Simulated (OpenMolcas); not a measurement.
**HS (SMILES [SH]): a chain of runs**

We compute a single-point energy (UHF/3-21G), then a single-point energy (CASSCF(3,3)/3-21G), then a single-point energy (CASPT2(3,3)/3-21G), then the energy (SC-NEVPT2(3,3)/3-21G), then a single-point energy (MRCI(3,3)/3-21G) of HS. 

The results are computed with OpenMolcas 26.06.

**Experimental background.**

HS is a diatomic radical with a single S–H σ bond and an unpaired electron in a π orbital that is essentially a sulfur 3p lone-pair orbital. All values here are taken from reference works.

The ground-state bond length is 1.341 Å [9], in line with the usual equilibrium distance. The harmonic frequency of the same state is 2697.0 cm⁻¹ [9]; this is an older value, and later measurements run from about the same figure to some 15 cm⁻¹ above it. The bond dissociation energy D₀ is given as 3.53 eV [8], which is low against the usual value of about 3.6 eV. As a D₀, it is smaller than the well depth of a calculated potential curve by the zero-point energy, about 0.17 eV.

The bond is only weakly polar, with a dipole moment of 0.758 D [7].

Removing an electron from the π shell takes 10.4219 ± 0.0004 eV [4]. Adding one fills that shell and gives closed-shell HS⁻; the electron affinity is listed as 2.319 ± 0.01 eV [5] and as 2.314 eV [6], a difference that lies within the uncertainty of the first.

For the gas-phase enthalpy of formation, the values are 143.0 ± 0.8 kJ/mol at 298 K [3], 138.5 ± 8 kJ/mol at 298 K [2] and 145 ± 20 kJ/mol [1]. They span 6.5 kJ/mol and agree within their uncertainties, the first being much the most tightly bounded.

Sources

[1] a printed reference work, on thermochemical and electrochemical data tables
[2] a printed reference work, on heats of formation of free radicals
[3] a printed reference work, on enthalpies of formation of free radicals
[4] a printed reference work, on ionisation energies of gas-phase atoms and small molecules
[5] a printed reference work, on electron affinities from negative-ion charge transfer reactions
[6] a printed reference work, on electron affinities and ionization of atoms and molecules
[7] a printed reference work, on electric dipole moments of small molecules
[8] a printed reference work, on spectroscopic constants of diatomic molecules
[9] a printed reference work, on ab initio calculations of small molecule properties

The runs below aren't set against these values.

## (1) The structure to begin with

HS: 2 atoms, total charge 0, spin state doublet. SMILES: `[SH]`. The S1–H2 distance was set to 2.355 Å, away from the relaxed value.

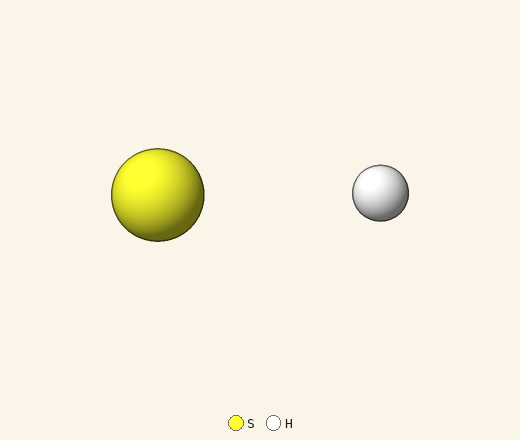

Viewed from a chosen angle; sulfur yellow, hydrogen white.

## (2) The energy at UHF/3-21G (run 1)

The input, step1.inp:

```
>>> EXPORT MOLCAS_PRINT=2

&gateway
 baslib = $CurrDir
 coord
 2
 angstrom
 S        1.436422      -0.469532       0.738661
 H       -0.574560       0.187810      -0.295460
 basis = 3-21G
 group = NoSym

&seward

&scf
 uhf
 spin = 2
 scramble = 0.25
 prorbitals = 1 1
```

The basis set 3-21G is read from a file made from the Basis Set Exchange's data (not shown).

Launch:

```
export MOLCAS_MEM=1860
pymolcas step1.inp > step1.log
```

What it wrote (excerpt; [...] marks lines left out):

```text
--- Start Module: gateway ---
[...]
--- Stop Module: gateway /rc=_RC_ALL_IS_WELL_ ---
--- Start Module: seward ---
[...]
      Basis functions           15
--- Stop Module: seward /rc=_RC_ALL_IS_WELL_ ---
--- Start Module: scf ---
[...]
       Convergence after  31 Iterations
[...]
::    Total SCF energy                               -396.0303616082
[...]
      Total spin, S                                     0.8429472120
[...]
      Total electronic charge=   17.000000
      Total            charge=   -0.000000
[...]
      Dipole Moment (debye):
      Origin of the operator (angstrom)=    1.3750   -0.4494    0.7071
                   X= -2.3881E-01               Y=  7.8060E-02               Z= -1.2280E-01           Total=  2.7965E-01
      Quadrupole Moment (debye*angstrom):
[...]
--- Stop Module: scf /rc=_RC_ALL_IS_WELL_ ---
[...]
```

Run time: 1.3 s. Hardware: 1 thread of Intel Xeon 6975P-C (Granite Rapids), shared host; peak memory 0.37 GiB.

## (3) A single-point energy at CASSCF(3,3)/3-21G (run 2)

The input, step2.input:

```
&gateway
baslib
$CurrDir
coord
2
angstrom
S        1.436422      -0.469532       0.738661
H       -0.574560       0.187810      -0.295460
basis
3-21G
group
NoSym
&seward
&rasscf
fileorb
$CurrDir/step1.UnaOrb
spin
2
nactel
3 0 0
inactive
7
ras2
3
orblisting
Nothing
```

The basis set 3-21G is read from a file made from the Basis Set Exchange's data (not shown).

Launch:

```
export MOLCAS_MEM=1860
pymolcas step2.input > step2.log
```

What it wrote (excerpt; [...] marks lines left out):

```text
--- Start Module: gateway ---
[...]
--- Stop Module: gateway /rc=_RC_ALL_IS_WELL_ ---
--- Start Module: seward ---
[...]
      Basis functions           15
--- Stop Module: seward /rc=_RC_ALL_IS_WELL_ ---
--- Start Module: rasscf ---
[...]
      Number of active orbitals                  3
[...]
      Spin quantum number                      0.5
[...]
      Active orbitals                            3
[...]
      Number of CSFs                             8
[...]
      Number of root(s) required                 1
[...]
      Convergence after  9 iterations
[...]
      printout of CI-coefficients larger than  0.05 for root  1
      energy=    -396.067507
      conf/sym  111     Coeff  Weight
             1  2u0  -0.87933 0.77323
             4  udu   0.21768 0.04738
             6  uud   0.12568 0.01579
             8  0u2  -0.40447 0.16359
      Natural orbitals and occupation numbers for root  1
      sym 1:   1.609636   1.000000   0.390364
      ************************************************************************************************************************
      *                                                    Final results                                                     *
[...]
::    RASSCF root number  1 Total energy:   -396.06750747
[...]
      Total electronic charge=   17.000000
      Total            charge=   -0.000000
[...]
      Dipole Moment (debye):
      Origin of the operator (angstrom)=    1.3750   -0.4494    0.7071
                   X= -2.9176E-01               Y=  9.5375E-02               Z= -1.5004E-01           Total=  3.4166E-01
      Quadrupole Moment (debye*angstrom):
[...]
--- Stop Module: rasscf /rc=_RC_ALL_IS_WELL_ ---
[...]
```

Run time: 1.1 s. Hardware: 1 thread of Intel Xeon 6975P-C (Granite Rapids), shared host; peak memory 0.37 GiB.

## (4) The energy at CASPT2(3,3)/3-21G (run 3)

The input, step3.input:

```
&GATEWAY
BasLib
$CurrDir
Coord
2
angstrom
S        1.436422      -0.469532       0.738661
H       -0.574560       0.187810      -0.295460
Basis
3-21G
Group
NoSym
&SEWARD
&RASSCF
FileOrb
$CurrDir/step2.RasOrb
Spin
2
Nactel
3 0 0
Inactive
7
Ras2
3
OrbListing
Nothing
&CASPT2
Imaginary
0.1
Frozen
5
```

The basis set 3-21G is read from a file made from the Basis Set Exchange's data (not shown).

Launch:

```
export MOLCAS_MEM=1860
pymolcas step3.input > step3.log
```

What it wrote (excerpt; [...] marks lines left out):

```text
--- Start Module: gateway ---
[...]
--- Stop Module: gateway /rc=_RC_ALL_IS_WELL_ ---
[...]
      Basis functions           15
[...]
--- Start Module: rasscf ---
[...]
      Number of active orbitals                  3
[...]
      Spin quantum number                      0.5
[...]
      Active orbitals                            3
[...]
      Number of CSFs                             8
[...]
      Number of root(s) required                 1
[...]
      Convergence after  4 iterations
[...]
      printout of CI-coefficients larger than  0.05 for root  1
      energy=    -396.067507
      conf/sym  111     Coeff  Weight
             1  2u0  -0.87933 0.77323
             4  udu   0.21768 0.04738
             6  uud   0.12568 0.01579
             8  0u2  -0.40447 0.16359
      Natural orbitals and occupation numbers for root  1
      sym 1:   1.609637   1.000000   0.390363
      ************************************************************************************************************************
      *                                                    Final results                                                     *
[...]
::    RASSCF root number  1 Total energy:   -396.06750747
[...]
      Total electronic charge=   17.000000
      Total            charge=   -0.000000
[...]
      Dipole Moment (debye):
      Origin of the operator (angstrom)=    1.3750   -0.4494    0.7071
                   X= -2.9177E-01               Y=  9.5377E-02               Z= -1.5004E-01           Total=  3.4167E-01
      Quadrupole Moment (debye*angstrom):
[...]
--- Stop Module: rasscf /rc=_RC_ALL_IS_WELL_ ---
--- Start Module: caspt2 ---
[...]
 ###    WARNING: User changed nr of frozen orbitals.                         ###
 ###############################################################################
[...]
      E2 (Variational):          -0.0236023227
      Total energy:            -396.0911097913
[...]
      Reference weight:           0.98939
[...]
::    CASPT2 Root  1     Total energy:   -396.09110979
[...]
--- Stop Module: caspt2 /rc=_RC_ALL_IS_WELL_ ---
[...]
```

It took 1.1 s on 1 thread of Intel Xeon 6975P-C (Granite Rapids), shared host; peak memory 0.37 GiB.

## (5) The energy at SC-NEVPT2(3,3)/3-21G (run 4)

The input, step4.input:

```
&gateway
baslib=$CurrDir
coord
2
angstrom
S        1.436422      -0.469532       0.738661
H       -0.574560       0.187810      -0.295460
basis=3-21G
group=NoSym
&seward
&rasscf
fileorb=$CurrDir/step2.RasOrb
spin=2
nactel=3 0 0
inactive=7
ras2=3
orblisting=Nothing
&caspt2
sc-nevpt2
frozen=5
```

The basis set 3-21G is read from a file made from the Basis Set Exchange's data (not shown).

Launch:

```
export MOLCAS_MEM=1860
pymolcas step4.input > step4.log
```

What it wrote (excerpt; [...] marks lines left out):

```text
--- Start Module: gateway ---
[...]
--- Stop Module: gateway /rc=_RC_ALL_IS_WELL_ ---
[...]
      Basis functions           15
[...]
--- Start Module: rasscf ---
[...]
      Number of active orbitals                  3
[...]
      Spin quantum number                      0.5
[...]
      Active orbitals                            3
[...]
      Number of CSFs                             8
[...]
      Number of root(s) required                 1
[...]
      Convergence after  4 iterations
[...]
      printout of CI-coefficients larger than  0.05 for root  1
      energy=    -396.067507
      conf/sym  111     Coeff  Weight
             1  2u0  -0.87933 0.77323
             4  udu   0.21768 0.04738
             6  uud   0.12568 0.01579
             8  0u2  -0.40447 0.16359
      Natural orbitals and occupation numbers for root  1
      sym 1:   1.609637   1.000000   0.390363
      ************************************************************************************************************************
      *                                                    Final results                                                     *
[...]
::    RASSCF root number  1 Total energy:   -396.06750747
[...]
      Total electronic charge=   17.000000
      Total            charge=   -0.000000
[...]
      Dipole Moment (debye):
      Origin of the operator (angstrom)=    1.3750   -0.4494    0.7071
                   X= -2.9177E-01               Y=  9.5377E-02               Z= -1.5004E-01           Total=  3.4167E-01
      Quadrupole Moment (debye*angstrom):
[...]
--- Stop Module: rasscf /rc=_RC_ALL_IS_WELL_ ---
--- Start Module: caspt2 ---
[...]
 ###    WARNING: User changed nr of frozen orbitals.                         ###
 ###############################################################################
[...]
      E2 (Variational):          -0.0227078434
[...]
      E2 (Variational):          -0.0226809107
      Total energy:            -396.0901883793
[...]
      Reference weight:           0.99031
[...]
::    SC-NEVPT2 Root  1     Total energy:   -396.09018838
[...]
--- Stop Module: caspt2 /rc=_RC_ALL_IS_WELL_ ---
[...]
```

Wall time 1.1 s (1 thread of Intel Xeon 6975P-C (Granite Rapids), shared host); peak memory 0.37 GiB.

## (6) The energy at MRCI(3,3)/3-21G (run 5)

The input, step5.inp:

```
>>> EXPORT MOLCAS_PRINT=2
&GATEWAY
BasLib
$CurrDir
Coord
2
angstrom
S        1.436422      -0.469532       0.738661
H       -0.574560       0.187810      -0.295460
Basis
3-21G
Group
NoSym
&SEWARD
&RASSCF
FileOrb
$CurrDir/step2.RasOrb
Spin
2
Nactel
3 0 0
Inactive
7
Ras2
3
OrbListing
Nothing
&MOTRA
LumOrb
Frozen
5
&GUGA
Electrons
7
Spin
2
Inactive
2
Active
3
CIAll
1
&MRCI
SDCI
```

The basis set 3-21G is read from a file made from the Basis Set Exchange's data (not shown).

Launch:

```
export MOLCAS_MEM=1860
pymolcas step5.inp > step5.log
```

What it wrote (excerpt; [...] marks lines left out):

```text
--- Start Module: gateway ---
[...]
--- Stop Module: gateway /rc=_RC_ALL_IS_WELL_ ---
[...]
      Basis functions           15
[...]
      Number of active orbitals                  3
[...]
      Spin quantum number                      0.5
[...]
      Active orbitals                            3
[...]
      Number of CSFs                             8
[...]
      Number of root(s) required                 1
[...]
      Convergence after  4 iterations
[...]
      printout of CI-coefficients larger than  0.05 for root  1
      energy=    -396.067507
      conf/sym  111     Coeff  Weight
             1  2u0  -0.87933 0.77323
             4  udu   0.21768 0.04738
             6  uud   0.12568 0.01579
             8  0u2  -0.40447 0.16359
      Natural orbitals and occupation numbers for root  1
      sym 1:   1.609637   1.000000   0.390363
      ************************************************************************************************************************
      *                                                    Final results                                                     *
[...]
::    RASSCF root number  1 Total energy:   -396.06750747
[...]
      Dipole Moment (debye):
      Origin of the operator (angstrom)=    1.3750   -0.4494    0.7071
                   X= -2.9177E-01               Y=  9.5377E-02               Z= -1.5004E-01           Total=  3.4167E-01
      Quadrupole Moment (debye*angstrom):
[...]
      *** WARNING: Default frozen orbitals is overwritten by user input.
      *** Default values:   5
[...]
--- Start Module: guga ---
[...]
--- Stop Module: guga /rc=_RC_ALL_IS_WELL_ ---
--- Start Module: mrci ---
[...]
       (But an ACPF correction will be computed)
       USE THE DEFAULT ACPF G-VALUE GFAC=  0.28571428571428570
[...]
                      CI ENERGY:  -396.09610828
[...]
                ACPF CORRECTION:    -0.00032448
[...]
      Total electronic charge=   17.000000
      Total            charge=   -0.000000
[...]
     ACPF CORRECTION:     -0.00032448
[...]
  CI State   1     Total energy:   -396.09610828     QDav:     -0.00045635     QACPF:     -0.00032448
[...]
--- Stop Module: mrci /rc=_RC_ALL_IS_WELL_ ---
[...]
```

Wall time 1.2 s (1 thread of Intel Xeon 6975P-C (Granite Rapids), shared host); peak memory 0.37 GiB.

## (7) Summary of results

```
                                                   quantity          value
                             run 1, UHF/3-21G: total energy  -396.03036 Eh
                            run 1, UHF/3-21G: dipole moment         0.28 D
       run 1, UHF/3-21G: HOMO energy (highest over α and β)      -10.70 eV
        run 1, UHF/3-21G: LUMO energy (lowest over α and β)       -0.26 eV
                                     run 1, UHF/3-21G: ⟨S²⟩          1.554
                     run 2, CASSCF(3,3)/3-21G: total energy  -396.06751 Eh
   run 2, CASSCF(3,3)/3-21G: dipole moment (CASSCF density)         0.34 D
                     run 3, CASPT2(3,3)/3-21G: total energy  -396.09111 Eh
   run 3, CASPT2(3,3)/3-21G: dipole moment (CASSCF density)         0.34 D
                  run 4, SC-NEVPT2(3,3)/3-21G: total energy  -396.09019 Eh
run 4, SC-NEVPT2(3,3)/3-21G: dipole moment (CASSCF density)         0.34 D
                       run 5, MRCI(3,3)/3-21G: total energy  -396.09611 Eh
     run 5, MRCI(3,3)/3-21G: dipole moment (CASSCF density)         0.34 D
```

In words: ⟨S²⟩ (run 1, UHF/3-21G) is 1.55 where a pure doublet has 0.75: the reference is spin-contaminated. The run (run 1, UHF/3-21G) may have ended on a state above the lowest.
